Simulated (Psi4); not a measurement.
# wB97M-V/6-31G(d) (spherical functions, sweep point 5) run of AsH3 (SMILES [H][As]([H])[H])

What is the vertical ionisation energy of AsH3 at wB97M-V/6-31G* (spherical functions, sweep point 5)? The job is set up through a Python script.

Program for the calculation: Psi4 1.11.

4 further runs of the same task are left out: 4 set aside as unsound or not needed.

**Experimental background.**

The values below, all compiled in reference works, refer to gaseous AsH₃ unless AsD₃ is named. The equilibrium As–H distance from microwave and infrared spectroscopy is 1.511 Å, with an equilibrium H–As–H angle of 92.1° [7]; this geometry is the direct counterpart of an optimised structure. Other compiled distances are 152 pm [6] and 1.5192 ± 0.002 Å, the latter being the lower end of a reported range [5]. Other values for the angle are 91.8° [8] and 91.6° [9]. A rotational constant of 3.723 cm⁻¹ is also listed [15], but it is an old value and lies below the usual B₀, near 3.75 cm⁻¹. The dipole moment is given as 0.22 D [13], which agrees with the usual value, and as 0.20 D [14], which is slightly low. The ⁷⁵As quadrupole coupling constant e²Qq is −160.1 ± 0.4 MHz in AsH₃ and −165.9 ± 0.4 MHz in AsD₃ [13]. Both are old values, and later work on AsH₃ gives a magnitude larger by roughly 2 to 3 MHz, well outside the quoted uncertainty.

The fundamentals of AsH₃ are listed as ν₁ = 2116, ν₂ = 905, ν₃ = 2123 and ν₄ = 1003 cm⁻¹ [13]. A second set, from infrared and Raman spectra of the gas, has ν₁ = 2122, ν₂ = 906 and ν₄ = 1005 cm⁻¹ [12]. For ν₁ the lower value is the closer to modern work, while both values of ν₄ are a few cm⁻¹ too high. For AsD₃ the fundamentals are ν₁ = 1523, ν₂ = 660, ν₃ = 1529 and ν₄ = 714 cm⁻¹ [13]. Anharmonicity matters most for the stretches: harmonic frequencies should lie above the observed ones by roughly 90 cm⁻¹ in AsH₃ and by about half as much in AsD₃. Ultraviolet photoelectron spectroscopy gives two sets of energies for ionisation from the 2a₁ orbital, which leaves the ion in its ²A₁ state. The adiabatic values are 9.89 ± 0.01 and 10.06 ± 0.03 eV, and the vertical ones 10.51 ± 0.01 and 10.58 ± 0.02 eV [11]. The adiabatic pair thus differs by 0.17 eV, far more than the stated uncertainties. For the ²E ion state the adiabatic and vertical energies are 11.9 ± 0.1 and 12.9 ± 0.1 eV [11]. The ultraviolet absorption of the neutral molecule has a maximum at 183 nm [10]. The enthalpy of formation from the elements at 298 K is 15.88 kcal/mol [1], also given as 15.9 kcal/mol [2]; at 0 K it is 17.70 kcal/mol [3]. The standard molar entropy at 298.15 K is 222.78 J/(mol K) [4]. The dissociation energy of the H₂As–H bond is listed as 319.2 kJ/mol [10], which is best read as a bond enthalpy near room temperature. A static well depth would be higher by roughly 20 kJ/mol, mainly because zero-point energy is lost when the bond breaks.

Sources

[1] a printed reference work, on standard thermochemical properties of inorganic compounds
[2] a printed reference work, on standard thermodynamic properties of elements and inorganic compounds
[3] a printed reference work, on standard thermochemical data for arsenic and barium compounds
[4] a printed reference work, on thermodynamic functions of common elements and compounds
[5] a printed reference work, on bonding and structure of organoarsenic and organoantimony compounds
[6] a printed reference work, on bonding and hybridisation in main-group hydrides
[7] a printed reference work, on gas-phase structures of small inorganic molecules
[8] a printed reference work, on bond lengths and angles of gas-phase molecules
[9] a printed reference work, on XH stretching frequencies of simple hydrides
[10] a printed reference work, on structure and properties of AH3 type molecules
[11] a printed reference work, on ultraviolet photoelectron ionization energies of small molecules
[12] a printed reference work, on spectroscopy and analysis of organoarsenic and related compounds
[13] a printed reference work, on properties of arsenic, antimony and bismuth trihydrides
[14] a printed reference work, on dipole moments and liquid properties of inorganic substances
[15] a printed reference work, on rotational constants and geometries of four-atomic molecules

This is context; the session makes no direct comparison.

## 1. The system as given

AsH3 has 4 atoms, charge 0, and is taken as a singlet. SMILES: `[H][As]([H])[H]`. The shape comes from GFN2-xTB, which is rough for such elements, and wasn't checked as a minimum.

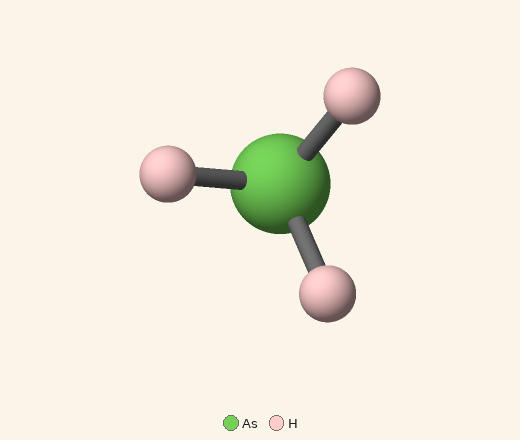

Viewed from a chosen angle; arsenic green, hydrogen pink.

## 2. A single-point energy at wB97M-V/6-31G(d) (spherical functions, sweep point 5)

ash3.py

```python
import psi4

psi4.set_memory('1600 MB')
psi4.set_num_threads(1)
psi4.set_output_file('run.log', False)

mol = psi4.geometry("""
0 1
As    -0.00825810     0.01046908     1.23960365
H      2.29888963    -0.05612487    -0.39296855
H     -1.10129459     2.00515060    -0.43905897
H     -1.18933693    -1.95951371    -0.40757613
units bohr
symmetry c1
""")

psi4.set_options(dict(puream=True, scf_type='pk', dft_radial_points=75, dft_spherical_points=302))

result, w = psi4.energy('wb97m-v/6-31G*', return_wfn=True)
print(f'total energy {result:.8f} hartree = {result * 27.211386:.5f} eV')
for k, v in sorted(psi4.core.scalar_variables().items()):
    print(f'{k:45s} {v:18.10f}')
```

Run with:

```
$ python ash3.py
```

run.log:

```text
[...]
  Running in c1 symmetry.
[...]
  Nuclear repulsion =   35.776758224529289
[...]
  Multiplicity = 1
[...]
  Nalpha       = 18
  Nbeta        = 18
[...]
    Number of basis functions: 38
[...]
   @RKS iter   1: -2236.14866682312868   -2.22679e+00   6.41567e-02 ADIIS/DIIS
[...]
   @RKS iter   7: -2237.22484537294213   -9.98325e-08   9.23870e-07 DIIS
[...]
    Orbital Energies [Eh]
    ---------------------
    Doubly Occupied:
       1A   -426.445104     2A    -54.143233     3A    -48.312820
       4A    -48.312819     5A    -48.311618     6A     -7.190064
       7A     -5.208377     8A     -5.208369     9A     -5.203632
      10A     -1.748599    11A     -1.748591    12A     -1.745024
      13A     -1.745010    14A     -1.742547    15A     -0.758762
      16A     -0.456421    17A     -0.455857    18A     -0.370080
[...]
  @RKS Final Energy: -2237.22484537294213
   => Energetics <=
    Nuclear Repulsion Energy =             35.7767582245292886
    One-Electron Energy =               -3186.6549434303160524
    Two-Electron Energy =                 980.3305562316807027
    DFT Exchange-Correlation Energy =     -66.8278071022526348
    Empirical Dispersion Energy =           0.0000000000000000
    VV10 Nonlocal Energy =                  0.1505907034169319
    Total Energy =                      -2237.2248453729421271
[...]
 Multipole Moments:
 ------------------------------------------------------------------------------------
     Multipole            Electronic (a.u.)      Nuclear  (a.u.)        Total (a.u.)
 ------------------------------------------------------------------------------------
 L = 1.  Multiply by 2.5417464519 to convert [e a0] to [Debye]
 Dipole X            :         -0.0153457            0.0176566            0.0023109
 Dipole Y            :          0.0204835           -0.0223939           -0.0019105
 Dipole Z            :          2.4176594           -2.6503826           -0.2327232
 Magnitude           :                                                    0.2327425
[...]
```

Standard output:

```text
total energy -2237.22484537 hartree = -60877.98884 eV
CURRENT ENERGY                                  -2237.2248453729
CURRENT REFERENCE ENERGY                        -2237.2248453729
DD SOLVATION ENERGY                                 0.0000000000
DFT FUNCTIONAL TOTAL ENERGY                     -2237.2248453729
DFT TOTAL ENERGY                                -2237.2248453729
DFT VV10 ENERGY                                     0.1505907034
DFT XC ENERGY                                     -66.8278071023
GRID ELECTRONS ALPHA                               17.9999938286
GRID ELECTRONS BETA                                17.9999938286
GRID ELECTRONS TOTAL                               35.9999876572
NUCLEAR REPULSION ENERGY                           35.7767582245
ONE-ELECTRON ENERGY                             -3186.6549434303
PCM POLARIZATION ENERGY                             0.0000000000
PE ENERGY                                           0.0000000000
SCF ITERATION ENERGY                            -2237.2248453729
SCF ITERATIONS                                      7.0000000000
SCF TOTAL ENERGY                                -2237.2248453729
TWO-ELECTRON ENERGY                               980.3305562317
XC GRID RADIAL POINTS                              75.0000000000
XC GRID SPHERICAL POINTS                          302.0000000000
XC GRID TOTAL POINTS                            87420.0000000000
```

It took 27 s on 1 thread of Intel Xeon Platinum 8375C at 2.90GHz (Ice Lake), shared host; peak memory 0.42 GiB.

## 3. The doublet cation, same level

ash3.py

```python
import psi4

psi4.set_memory('1600 MB')
psi4.set_num_threads(1)
psi4.set_output_file('ash3.out', False)

m = psi4.geometry("""
1 2
As    -0.00825810     0.01046908     1.23960365
H      2.29888963    -0.05612487    -0.39296855
H     -1.10129459     2.00515060    -0.43905897
H     -1.18933693    -1.95951371    -0.40757613
units bohr
symmetry c1
""")

psi4.set_options(dict(reference='uks', puream=True, scf_type='pk', dft_radial_points=75, dft_spherical_points=302, maxiter=150))

e = psi4.energy('wb97m-v/6-31G*')
print('E =', round(e, 9))
for k, v in sorted(psi4.core.scalar_variables().items()):
    print(f'{k:45s} {v:18.10f}')
```

Run with:

```
$ python ash3.py
```

ash3.out:

```text
[...]
  Running in c1 symmetry.
[...]
  Nuclear repulsion =   35.776758224529289
[...]
  Multiplicity = 2
[...]
  Nalpha       = 18
  Nbeta        = 17
[...]
    Number of basis functions: 38
[...]
   @UKS iter   1: -2235.96301049412978   -2.04114e+00   6.21330e-02 ADIIS/DIIS
[...]
   @UKS iter   9: -2236.83767219355013   -8.97990e-09   4.58461e-07 DIIS
[...]
   @S^2 Observed:                7.511513458E-01
[...]
    Orbital Energies [Eh]
    ---------------------
    Alpha Occupied:
       1A   -426.789060     2A    -54.485242     3A    -48.656729
       4A    -48.654159     5A    -48.654158     6A     -7.532579
       7A     -5.553952     8A     -5.547048     9A     -5.547042
      10A     -2.091189    11A     -2.091032    12A     -2.091012
      13A     -2.084418    14A     -2.084404    15A     -1.075006
      16A     -0.748144    17A     -0.747477    18A     -0.713158
    Alpha Virtual:
      19A     -0.165135    20A     -0.164861    21A     -0.069226
      22A      0.041236    23A      0.057830    24A      0.058003
      25A      0.137013    26A      0.249985    27A      0.265938
[...]
  @UKS Final Energy: -2236.83767219355013
   => Energetics <=
    Nuclear Repulsion Energy =             35.7767582245292886
    One-Electron Energy =               -3174.6928569641286231
    Two-Electron Energy =                 968.6178546860110146
    DFT Exchange-Correlation Energy =     -66.6872299199456222
    Empirical Dispersion Energy =           0.0000000000000000
    VV10 Nonlocal Energy =                  0.1478017799839657
    Total Energy =                      -2236.8376721935501337
[...]
 Multipole Moments:
 ------------------------------------------------------------------------------------
     Multipole            Electronic (a.u.)      Nuclear  (a.u.)        Total (a.u.)
 ------------------------------------------------------------------------------------
 L = 1.  Multiply by 2.5417464519 to convert [e a0] to [Debye]
 Dipole X            :         -0.0152139            0.0176566            0.0024427
 Dipole Y            :          0.0203569           -0.0223939           -0.0020370
 Dipole Z            :          2.3925742           -2.6503826           -0.2578084
 Magnitude           :                                                    0.2578280
[...]
```

The script printed:

```text
E = -2236.837672194
CURRENT ENERGY                                  -2236.8376721936
CURRENT REFERENCE ENERGY                        -2236.8376721936
DD SOLVATION ENERGY                                 0.0000000000
DFT FUNCTIONAL TOTAL ENERGY                     -2236.8376721936
DFT TOTAL ENERGY                                -2236.8376721936
DFT VV10 ENERGY                                     0.1478017800
DFT XC ENERGY                                     -66.6872299199
GRID ELECTRONS ALPHA                               17.9999946327
GRID ELECTRONS BETA                                16.9999978229
GRID ELECTRONS TOTAL                               34.9999924557
NUCLEAR REPULSION ENERGY                           35.7767582245
ONE-ELECTRON ENERGY                             -3174.6928569641
PCM POLARIZATION ENERGY                             0.0000000000
PE ENERGY                                           0.0000000000
SCF ITERATION ENERGY                            -2236.8376721936
SCF ITERATIONS                                      9.0000000000
SCF TOTAL ENERGY                                -2236.8376721936
TWO-ELECTRON ENERGY                               968.6178546860
XC GRID RADIAL POINTS                              75.0000000000
XC GRID SPHERICAL POINTS                          302.0000000000
XC GRID TOTAL POINTS                            87420.0000000000
```

It took 31 s on 1 thread of Intel Xeon Platinum 8375C at 2.90GHz (Ice Lake), shared host; peak memory 0.42 GiB.

## 4. Summary of results

At wB97M-V/6-31G* (spherical functions, sweep point 5):

| quantity | value |
| --- | --- |
| singlet AsH3: total energy | -2237.22485 Eh |
| singlet AsH3: dipole moment | 0.59 D |
| singlet AsH3: HOMO energy | -10.07 eV |
| singlet AsH3: LUMO energy | 2.92 eV |
| singlet AsH3: HOMO–LUMO gap | 12.99 eV |
| doublet cation: total energy | -2236.83767 Eh |
| doublet cation: HOMO energy (highest over α and β) | -19.41 eV |
| doublet cation: LUMO energy (lowest over α and β) | -11.08 eV |
| doublet cation: ⟨S²⟩ | 0.751 |
| vertical ionisation energy (to the doublet cation) | 10.536 eV |

**Reading.** The vertical ionisation energy comes to 10.54 eV (243 kcal/mol). The negative HOMO energy of the first species, 10.07 eV, lies 0.47 eV below that difference.
